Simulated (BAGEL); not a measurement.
# ROHF/6-31G(d) (density fitting with qzvpp-jkfit, spherical functions) run of SiH3 (silyl radical)

Aim: the energy change on altering one bond length of SiH3 (silyl radical) at ROHF/6-31G* (density fitting with qzvpp-jkfit, spherical functions), from 2 runs. 

Program for the calculation: BAGEL 1.2.2.

**Experimental background.**

The silyl radical is a pyramid of $C_{3v}$ symmetry with three Si–H bonds and an unpaired electron in a silicon orbital of mixed 3s and 3p character; the values below are compiled ones from reference works. The 3p part of that orbital appears in ESR of the radical isolated in krypton, where the $^{29}\mathrm{Si}$ anisotropic coupling constant $B$ has a magnitude of $24$ G [5]. The isotropic $^{1}\mathrm{H}$ coupling of the matrix-trapped radical is $8.1$ G [6]. In krypton the radical rotates, and the observed $g_\perp = 2.005$ and $g_\parallel = 2.007$ [5] are motional averages, not the principal values of a fixed molecule.

The pyramid inverts through a planar form, and its umbrella mode $\nu_2$ ($A_1$) lies at $727.9\ \mathrm{cm^{-1}}$ in the gas [4]. This is an anharmonic interval in a double-well potential, so a harmonic frequency computed at the pyramidal minimum should lie above it.

For the energy of the bonds, the enthalpy of formation of the gas at $298$ K is given as $205.4 \pm 13$ kJ/mol [1] and as $200.4 \pm 2.5$ kJ/mol [2], which agree within their uncertainties. The $\mathrm{H_2Si{-}H}$ dissociation energy is listed as $268$ kJ/mol [3], which is low against the usual value of about $290$ kJ/mol and is doubtful as a benchmark. Adding an electron to the half-filled orbital releases $1.406$ eV, the electron affinity [3].

Sources

[1] a printed reference work, on heats of formation of free radicals
[2] a printed reference work, on enthalpies of formation of free radicals
[3] a printed reference work, on structure and properties of AH3 type molecules
[4] a printed reference work, on vibrational frequencies of pyramidal XH3 molecules
[5] a printed reference work, on ESR of matrix-isolated Group IV hydride radicals
[6] a printed reference work, on EPR hyperfine couplings of small inorganic radicals

The runs below aren't set against these values.

## Step 1: Starting point

The species is SiH3 (4 atoms), meant as a doublet with charge 0. SMILES: `[SiH3]`. Geometry: relaxed at GFN2-xTB.

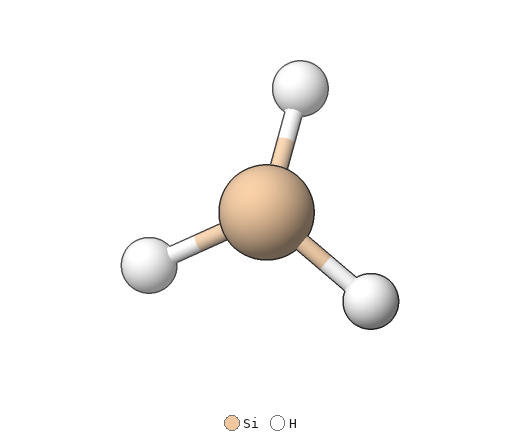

Viewed from a chosen angle; silicon light orange, hydrogen white.

## Step 2: A single-point energy at ROHF/6-31G(d) (density fitting with qzvpp-jkfit, spherical functions)

job.json reads:

```json
{ "bagel" : [

{
  "title" : "molecule",
  "basis" : "6-31gs.json",
  "df_basis" : "qzvpp-jkfit",
  "angstrom" : true,
  "geometry" : [
    { "atom" : "Si", "xyz" : [    0.206560,   -0.018900,   -0.115090 ] },
    { "atom" : "H", "xyz" : [    0.587110,    0.661780,    1.105640 ] },
    { "atom" : "H", "xyz" : [   -0.194960,   -1.401590,    0.043390 ] },
    { "atom" : "H", "xyz" : [   -0.598710,    0.758710,   -1.033940 ] }
  ]
},
{ "title" : "rohf", "nopen" : 1 },
{ "title" : "print", "file" : "orbitals.molden", "orbitals" : true }

]}
```

The basis set 6-31G* is read from a file made from the Basis Set Exchange's data (not shown).

Launch:

```
$ BAGEL_NUM_THREADS=1 BAGEL job.json > job.out
```

The log of the run:

```text
* using 1 threads per process

  ===============================================================
  ===============================================================

  *** Geometry ***

  { "atom" : "Si", "xyz" : [      0.390342,     -0.035716,     -0.217489 ] },
  { "atom" : "H", "xyz" : [      1.109477,      1.250583,      2.089357 ] },
  { "atom" : "H", "xyz" : [     -0.368421,     -2.648621,      0.081995 ] },
  { "atom" : "H", "xyz" : [     -1.131398,      1.433754,     -1.953863 ] },

  Number of auxiliary basis functions:      182

  Since a DF basis is specified, we compute 2- and 3-index integrals:
    o Being stored without compression. Storage requirement is 0.001 GB

  Number of basis functions:       24
  Number of electrons      :       17

    * METHOD: MOLECULE                             0.01

  *** Open-shell HF ***

  === Nuclear Repulsion ===
    15.9928686370

      * DIIS with orbital gradients will be used.

  === ROHF iteration (6-31gs.json) ===
      0       -290.57728503          0.02892602           0.00
      1       -290.59757575          0.00832786           0.00
      2       -290.59970549          0.00318589           0.00
      3       -290.60022608          0.00093316           0.00
      4       -290.60033875          0.00018280           0.00
      5       -290.60037483          0.00002963           0.00
      6       -290.60038262          0.00000602           0.00
      7       -290.60038367          0.00000153           0.00
      8       -290.60038379          0.00000032           0.00
      9       -290.60038383          0.00000005           0.00
     10       -290.60038384          0.00000001           0.00
     11       -290.60038384          0.00000000           0.00
    * SCF iteration converged.

    * S^2 (ROHF) is 0.7500

    * Permanent dipole moment:
           (    0.085825,    -0.007897,    -0.048387) a.u.

    * METHOD: ROHF                                 0.03

    * METHOD: PRINT                                0.00

  ===============================================================
```

Run time: 0.2 s. Hardware: 1 thread of AMD EPYC 9R45 (Zen 5), shared host.

## Step 3: The distorted shape, same level

calc.json reads:

```json
{ "bagel" : [

{
  "title" : "molecule",
  "basis" : "6-31gs.json",
  "df_basis" : "qzvpp-jkfit",
  "angstrom" : "true",
  "geometry" : [
    { "atom" : "Si", "xyz" : [    0.327028,    0.395949,   -0.162639 ] },
    { "atom" : "H", "xyz" : [    0.707578,    1.076629,    1.058091 ] },
    { "atom" : "H", "xyz" : [   -0.194960,   -1.401590,    0.043390 ] },
    { "atom" : "H", "xyz" : [   -0.478242,    1.173559,   -1.081489 ] }
  ]
},
{
  "title" : "rohf",
  "nopen" : 1
},
{
  "title" : "print",
  "file" : "orbitals.molden",
  "orbitals" : "true"
}

]}
```

The basis set 6-31G* is read from a file made from the Basis Set Exchange's data (not shown).

Launch:

```
$ BAGEL_NUM_THREADS=1 BAGEL calc.json > calc.out
```

The log of the run:

```text
* using 1 threads per process

  ===============================================================
  ===============================================================

  *** Geometry ***

  { "atom" : "Si", "xyz" : [      0.617993,      0.748235,     -0.307343 ] },
  { "atom" : "H", "xyz" : [      1.337129,      2.034534,      1.999502 ] },
  { "atom" : "H", "xyz" : [     -0.368421,     -2.648621,      0.081995 ] },
  { "atom" : "H", "xyz" : [     -0.903746,      2.217705,     -2.043718 ] },

  Number of auxiliary basis functions:      182

  Since a DF basis is specified, we compute 2- and 3-index integrals:
    o Being stored without compression. Storage requirement is 0.001 GB

  Number of basis functions:       24
  Number of electrons      :       17

    * METHOD: MOLECULE                             0.01

  *** Open-shell HF ***

  === Nuclear Repulsion ===
    14.7548254796

      * DIIS with orbital gradients will be used.

  === ROHF iteration (6-31gs.json) ===
      0       -290.53994604          0.02728222           0.00
      1       -290.56075154          0.00816081           0.00
      2       -290.56307072          0.00312467           0.00
      3       -290.56360943          0.00083579           0.00
      4       -290.56371970          0.00025033           0.00
      5       -290.56374722          0.00004481           0.00
      6       -290.56375851          0.00001466           0.00
      7       -290.56376018          0.00000602           0.00
      8       -290.56376062          0.00000208           0.00
      9       -290.56376074          0.00000050           0.00
     10       -290.56376078          0.00000020           0.00
     11       -290.56376078          0.00000003           0.00
     12       -290.56376078          0.00000001           0.00
    * SCF iteration converged.

    * S^2 (ROHF) is 0.7500

    * Permanent dipole moment:
           (   -0.004725,    -0.329876,    -0.012919) a.u.

    * METHOD: ROHF                                 0.03

    * METHOD: PRINT                                0.00

  ===============================================================
```

Run time: 0.22 s. Hardware: 1 thread of AMD EPYC 9R45 (Zen 5), shared host.

## Step 4: Summary of results

At ROHF/6-31G* (density fitting with qzvpp-jkfit, spherical functions):

```
                                                          quantity          value
                                         first shape: total energy  -290.60038 Eh
                                        first shape: dipole moment         0.25 D
                                                 first shape: ⟨S²⟩          0.750
                                     distorted shape: total energy  -290.56376 Eh
                                    distorted shape: dipole moment         0.84 D
                                             distorted shape: ⟨S²⟩          0.750
energy change with the Si1–H3 bond stretched from 1.449 to 1.883 Å       0.997 eV
```

With the Si1–H3 bond stretched from 1.449 to 1.883 Å the energy rises by 1.00 eV (23.0 kcal/mol). The first shape isn't relaxed at this level, so the change isn't measured from a minimum.
